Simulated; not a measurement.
# GeH4 (germane): levels of theory compared

Aim: a comparison of 6 runs (B3LYP/STO-3G, BLYP/STO-3G, PBE0/STO-3G, UPBE0/STO-3G, RPA@PBE/STO-3G, MP2/STO-3G) of GeH4 (germane). 

Program for the calculation: unnamed code.

32 further runs of the same task are left out: 3 that didn't finish, 29 set aside as unsound or not needed.

**What is known from experiment.**

All the values below are taken from reference works and serve as general checks on a calculation rather than fine tests.

The Ge-H bond length of the tetrahedral molecule is given as 1.5251 Å, from infrared and Raman spectroscopy [2], and as 1.527 Å [1]. The two differ by about 0.002 Å, so either can serve as the reference for a computed geometry.

The fundamentals from vibrational spectroscopy are ν1 (a1) at 2106 cm⁻¹, ν2 (e) at 930.9 cm⁻¹, ν3 (t2) at 2113.6 cm⁻¹ and ν4 (t2) at 819.3 cm⁻¹ [3]. The antisymmetric stretch is also listed at 2114 cm⁻¹ [1]. In these older values the two stretches lie about 8 cm⁻¹ apart; later high-resolution work puts them closer still, within roughly 1 cm⁻¹, so their order is a poor test of a harmonic calculation. Against a static calculation, zero-point motion lengthens the bond by roughly 0.01 Å, and anharmonicity lowers the stretching fundamentals by roughly 80 cm⁻¹ from their harmonic values.

Soft X-ray absorption shows Ge 3p excitation lines at 124.7 and 129.7 eV [4]. These compare with energies of core-excited states, not with ground-state orbital energies.

The ⁷³Ge NMR shift is −283.7 ppm relative to Me4Ge [5], probably measured in the liquid or in solution rather than in the gas, so it is only a rough guide for the free molecule; a computed counterpart needs the shielding of both molecules at the same level of theory.

Two energies call for caution. The proton affinity, for formation of GeH5⁺, is 166.2 kcal/mol from work of 1980 [6]; it is tied to the scale of its time, and the later scale is higher. The first ionisation potential is listed as 11.33 eV [6], an old onset value well above the adiabatic threshold of about 10.5 eV from later photoionisation work, and it is not a sound reference for an adiabatic calculation.

Sources

[1] a printed reference work, on XH stretching frequencies of simple hydrides
[2] a printed reference work, on gas-phase molecular structures, bond lengths and angles
[3] a printed reference work, on vibrational frequencies of small polyatomic molecules
[4] a printed reference work, on synchrotron absorption and photoionization spectroscopy of molecules
[5] a printed reference work, on NMR chemical shifts of germanium, tin and lead
[6] a printed reference work, on gas-phase ion energetics and ionization potentials

The runs below aren't set against these values.

## Step 1: The structure to begin with

The species is GeH4 (5 atoms), meant as a singlet with charge 0. SMILES: `[GeH4]`. The H3–Ge1 distance was set to 3.835 Å, away from the relaxed value. At this shape a bond of the SMILES string is far longer than usual.

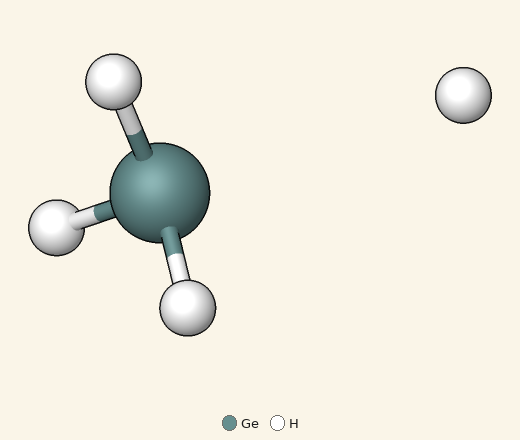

Viewed from a chosen angle; germanium teal, hydrogen white.

## Step 2: A single-point energy at B3LYP/STO-3G (run 1)

The input, job.yaml:

```yaml
crystal:
  periodic: [false, false, false]
  atoms:
    - symbol: Ge
      position_ang: [1.858479, 0.045251, -1.356321]
    - symbol: H
      position_ang: [3.006479, -0.711149, -0.675721]
    - symbol: H
      position_ang: [-1.238800, -0.030000, 0.904200]
    - symbol: H
      position_ang: [1.529179, -0.623949, -2.696921]
    - symbol: H
      position_ang: [2.278179, 1.500551, -1.600421]
basis:
  gaussian:
    orbitals: STO-3G
hamiltonian:
  xc: {name: B3LYP}
accuracy: high
```

Run with:

```
$ dft run job.yaml --threads 1 --pin off --max-ram 2610MiB --events-out events.jsonl --progress --plain --runs-dir runs
```

Standard output:

```text
Warning: RAYON_NUM_THREADS=1 ignored (pool sized by the plan → 1); use --threads N
Functional definition: B3LYP
  name "B3LYP"
  parameter a0 = 0.2
  parameter ax = 0.72
  parameter ac = 0.81
  exchange = (1 - a0 - ax)*slater_x + ax*b88_x + a0*exact_x
  correlation = (1 - ac)*vwn_rpa_c + ac*lyp_c
278 factors; integrals over basis functions are off by at most 3.6e-9 eV
mean field evaluation 1: about -55853.7826 eV, gradient 1.0e2 eV
mean field evaluation 2: about -55897.4355 eV, gradient 5.7e1 eV
mean field evaluation 4: about -55912.6498 eV, gradient 1.6e1 eV
mean field evaluation 8: about -55915.5119 eV, gradient 1.1e1 eV
mean field evaluation 16: about -55923.8488 eV, gradient 1.6e-6 eV
mean field -55923.84884164 eV, -2055.1635383840 hartree, gradient 4.0e-9 eV, S^2 0.000000; 0 other end points of the search recorded, 0 dependent functions left out
reference -55923.84887063 eV, -2055.1635394494 hartree; 18, 18 occupied and 4, 4 virtual orbitals, 278 factors
Total energy: -55923.84887063 eV, -2055.1635394494 hartree
```

Wall time 1.2 s (1 thread of Arm Neoverse V1, shared host).

## Step 3: A single-point energy at BLYP/STO-3G (run 2)

The input, job.yaml:

```yaml
crystal:
  periodic: [false, false, false]
  atoms:
    - {symbol: Ge, position_ang: [1.858479, 0.045251, -1.356321]}
    - {symbol: H, position_ang: [3.006479, -0.711149, -0.675721]}
    - {symbol: H, position_ang: [-1.238800, -0.030000, 0.904200]}
    - {symbol: H, position_ang: [1.529179, -0.623949, -2.696921]}
    - {symbol: H, position_ang: [2.278179, 1.500551, -1.600421]}
basis:
  gaussian:
    orbitals: STO-3G
hamiltonian:
  xc: {name: BLYP}
accuracy: high
```

Run with:

```
$ dft run job.yaml --threads 1 --pin off --max-ram 2610MiB --events-out events.jsonl --progress --plain --runs-dir runs
```

Standard output:

```text
Warning: RAYON_NUM_THREADS=1 ignored (pool sized by the plan → 1); use --threads N
Functional definition: BLYP
  name "BLYP"
  parameter beta = 0.0042
  parameter a = 0.04918
  parameter b = 0.132
  parameter c = 0.2533
  parameter d = 0.349
  exchange = b88_x(beta = beta)
  correlation = lyp_c(a = a, b = b, c = c, d = d)
278 factors; integrals over basis functions are off by at most 3.6e-9 eV
mean field evaluation 1: about -55776.2225 eV, gradient 2.6e2 eV
mean field evaluation 2: about -55877.4774 eV, gradient 7.0e1 eV
mean field evaluation 4: about -55910.6410 eV, gradient 2.0e1 eV
mean field evaluation 8: about -55910.6407 eV, gradient 2.0e1 eV
mean field evaluation 16: about -55921.7847 eV, gradient 2.5e-1 eV
mean field evaluation 32: about -55921.1658 eV, gradient 9.1e0 eV
mean field -55921.78615579 eV, -2055.0877360772 hartree, gradient 1.9e-8 eV, S^2 0.000000; 3 other end points of the search recorded, 0 dependent functions left out
reference -55921.78619533 eV, -2055.0877375302 hartree; 18, 18 occupied and 4, 4 virtual orbitals, 278 factors
Total energy: -55921.78619533 eV, -2055.0877375302 hartree
```

Run time: 2.1 s. Hardware: 1 thread of Arm Neoverse V1, shared host; peak memory 0.09 GiB.

Run 3 isn't shown in full; the table further down has it.

## Step 4: A single-point energy at UPBE0/STO-3G (run 4)

The input, run.yaml:

```yaml
crystal:
  periodic: [false, false, false]
  atoms:
    - {symbol: Ge, position_ang: [1.858479, 0.045251, -1.356321]}
    - {symbol: H, position_ang: [3.006479, -0.711149, -0.675721]}
    - {symbol: H, position_ang: [-1.238800, -0.030000, 0.904200]}
    - {symbol: H, position_ang: [1.529179, -0.623949, -2.696921]}
    - {symbol: H, position_ang: [2.278179, 1.500551, -1.600421]}
basis:
  gaussian:
    orbitals: STO-3G
magnetization:
  spin_polarized: true
hamiltonian:
  xc: pbe0
accuracy: high
```

Run with:

```
$ dft run run.yaml --threads 1 --pin off --max-ram 2610MiB --events-out events.jsonl --progress --plain --runs-dir runs
```

Standard output:

```text
Warning: RAYON_NUM_THREADS=1 ignored (pool sized by the plan → 1); use --threads N
Functional definition: PBE0
  name "PBE0"
  parameter a = 0.25
  parameter kappa = 0.804
  parameter beta = 0.06672455060314922
  exchange = (1 - a)*pbe_x(kappa = kappa, mu = beta*pi^2/3) + a*exact_x
  correlation = pbe_c(beta = beta)
278 factors; integrals over basis functions are off by at most 3.6e-9 eV
mean field evaluation 1: about -55851.9599 eV, gradient 6.4e1 eV
mean field evaluation 2: about -55893.4659 eV, gradient 3.8e1 eV
mean field evaluation 4: about -55906.8045 eV, gradient 1.2e1 eV
mean field evaluation 8: about -55910.3477 eV, gradient 1.5e1 eV
mean field evaluation 16: about -55920.1267 eV, gradient 1.9e-1 eV
mean field evaluation 32: about -55920.1272 eV, gradient 7.9e-3 eV
mean field -55920.12720754 eV, -2055.0267708533 hartree, gradient 1.8e-8 eV, S^2 0.997530; 2 other end points of the search recorded, 0 dependent functions left out
reference -55920.12720916 eV, -2055.0267709129 hartree; 18, 18 occupied and 4, 4 virtual orbitals, 278 factors
Total energy: -55920.12720916 eV, -2055.0267709129 hartree
```

It took 3.6 s on 1 thread of Arm Neoverse V1, shared host; peak memory 0.12 GiB.

Run 5 isn't shown in full; the table further down has it.

## Step 5: The energy at MP2/STO-3G (run 6)

The input, input.yaml:

```yaml
crystal:
  periodic: [false, false, false]
  atoms:
    - {symbol: Ge, position_ang: [1.858479, 0.045251, -1.356321]}
    - {symbol: H, position_ang: [3.006479, -0.711149, -0.675721]}
    - {symbol: H, position_ang: [-1.238800, -0.030000, 0.904200]}
    - {symbol: H, position_ang: [1.529179, -0.623949, -2.696921]}
    - {symbol: H, position_ang: [2.278179, 1.500551, -1.600421]}
basis:
  gaussian:
    orbitals: STO-3G
magnetization:
  spin_polarized: false
correlation:
  method: mp2
  frozen_orbitals: {Ge: 9, H: 0}
accuracy: high
```

Run with:

```
$ dft run input.yaml --threads 1 --pin off --max-ram 2610MiB --events-out events.jsonl --progress --plain --runs-dir runs
```

Standard output:

```text
Warning: RAYON_NUM_THREADS=1 ignored (pool sized by the plan → 1); use --threads N
Functional definition: HF
  name "HF"
  exchange = exact_x
  correlation = 0
278 factors; integrals over basis functions are off by at most 3.6e-9 eV
mean field evaluation 1: about -55879.0758 eV, gradient 9.4e0 eV
mean field evaluation 2: about -55879.0764 eV, gradient 9.4e0 eV
mean field evaluation 4: about -55883.4009 eV, gradient 9.0e0 eV
mean field evaluation 8: about -55884.1266 eV, gradient 1.3e-1 eV
mean field evaluation 16: about -55883.0545 eV, gradient 2.8e-1 eV
mean field -55884.12588753 eV, -2053.7037467458 hartree, gradient 1.4e-8 eV, S^2 0.000000; 1 other end points of the search recorded, 0 dependent functions left out; unrestricted orbitals would lower it
unrestricted determinant -55889.67552445 eV, -2053.9076921410 hartree, S^2 1.0010
9 core orbitals not correlated: weight in the atoms' cores, before any rotation towards them, 1.000 or more for the frozen orbitals, at most 0.000 for the correlated occupied ones
reference -55884.12588753 eV, -2053.7037467458 hartree; 9, 9 occupied and 4, 4 virtual orbitals, 278 factors
second order -4.84131093 eV of doubles, -0.00000000 eV of singles
WARN: the method's energy lies above the unrestricted determinant's, so it is not that of the lowest state
Total energy: -55888.96719846 eV, -2053.8816616408 hartree
```

It took 0.18 s on 1 thread of Arm Neoverse V1, shared host.

## Step 6: All runs side by side

```
run           level  frozen core orbitals   energy (Eh)  wall time
  1    B3LYP/STO-3G                     –  -2055.163539      1.2 s
  2     BLYP/STO-3G                     –  -2055.087738      2.1 s
  3     PBE0/STO-3G                     –  -2054.936871      1.2 s
  4    UPBE0/STO-3G                     –  -2055.026771      3.6 s
  5  RPA@PBE/STO-3G                     9  -2053.941771      3.3 s
  6      MP2/STO-3G                     9  -2053.881662     0.18 s
```

## Step 7: Outcome

```
                                          quantity           value
                               run 6: total energy  -2053.88166 Eh
run 6: correlation energy (9 core orbitals frozen)      -177.9 mEh
```

What this shows: Totals of different functionals can't be ranked against each other. In runs 5, 6 the log says that unrestricted orbitals would lower the reference, so the values rest on an unstable closed-shell determinant (other closed-shell runs at this shape may share the fault). In runs 1, 2, 3, 4, 5, 6 the basis is minimal, so the values are rough. In runs 1, 2, 3, 5, 6 a closed-shell determinant meets a far-stretched bond, which it describes badly. Spin contamination of the reference: run 4 ⟨S²⟩ = 1.00. Where it is this large, the reference is a mixture of spin states, and values that rest on it are in doubt. All runs together took 12 s, the longest 3.6 s.
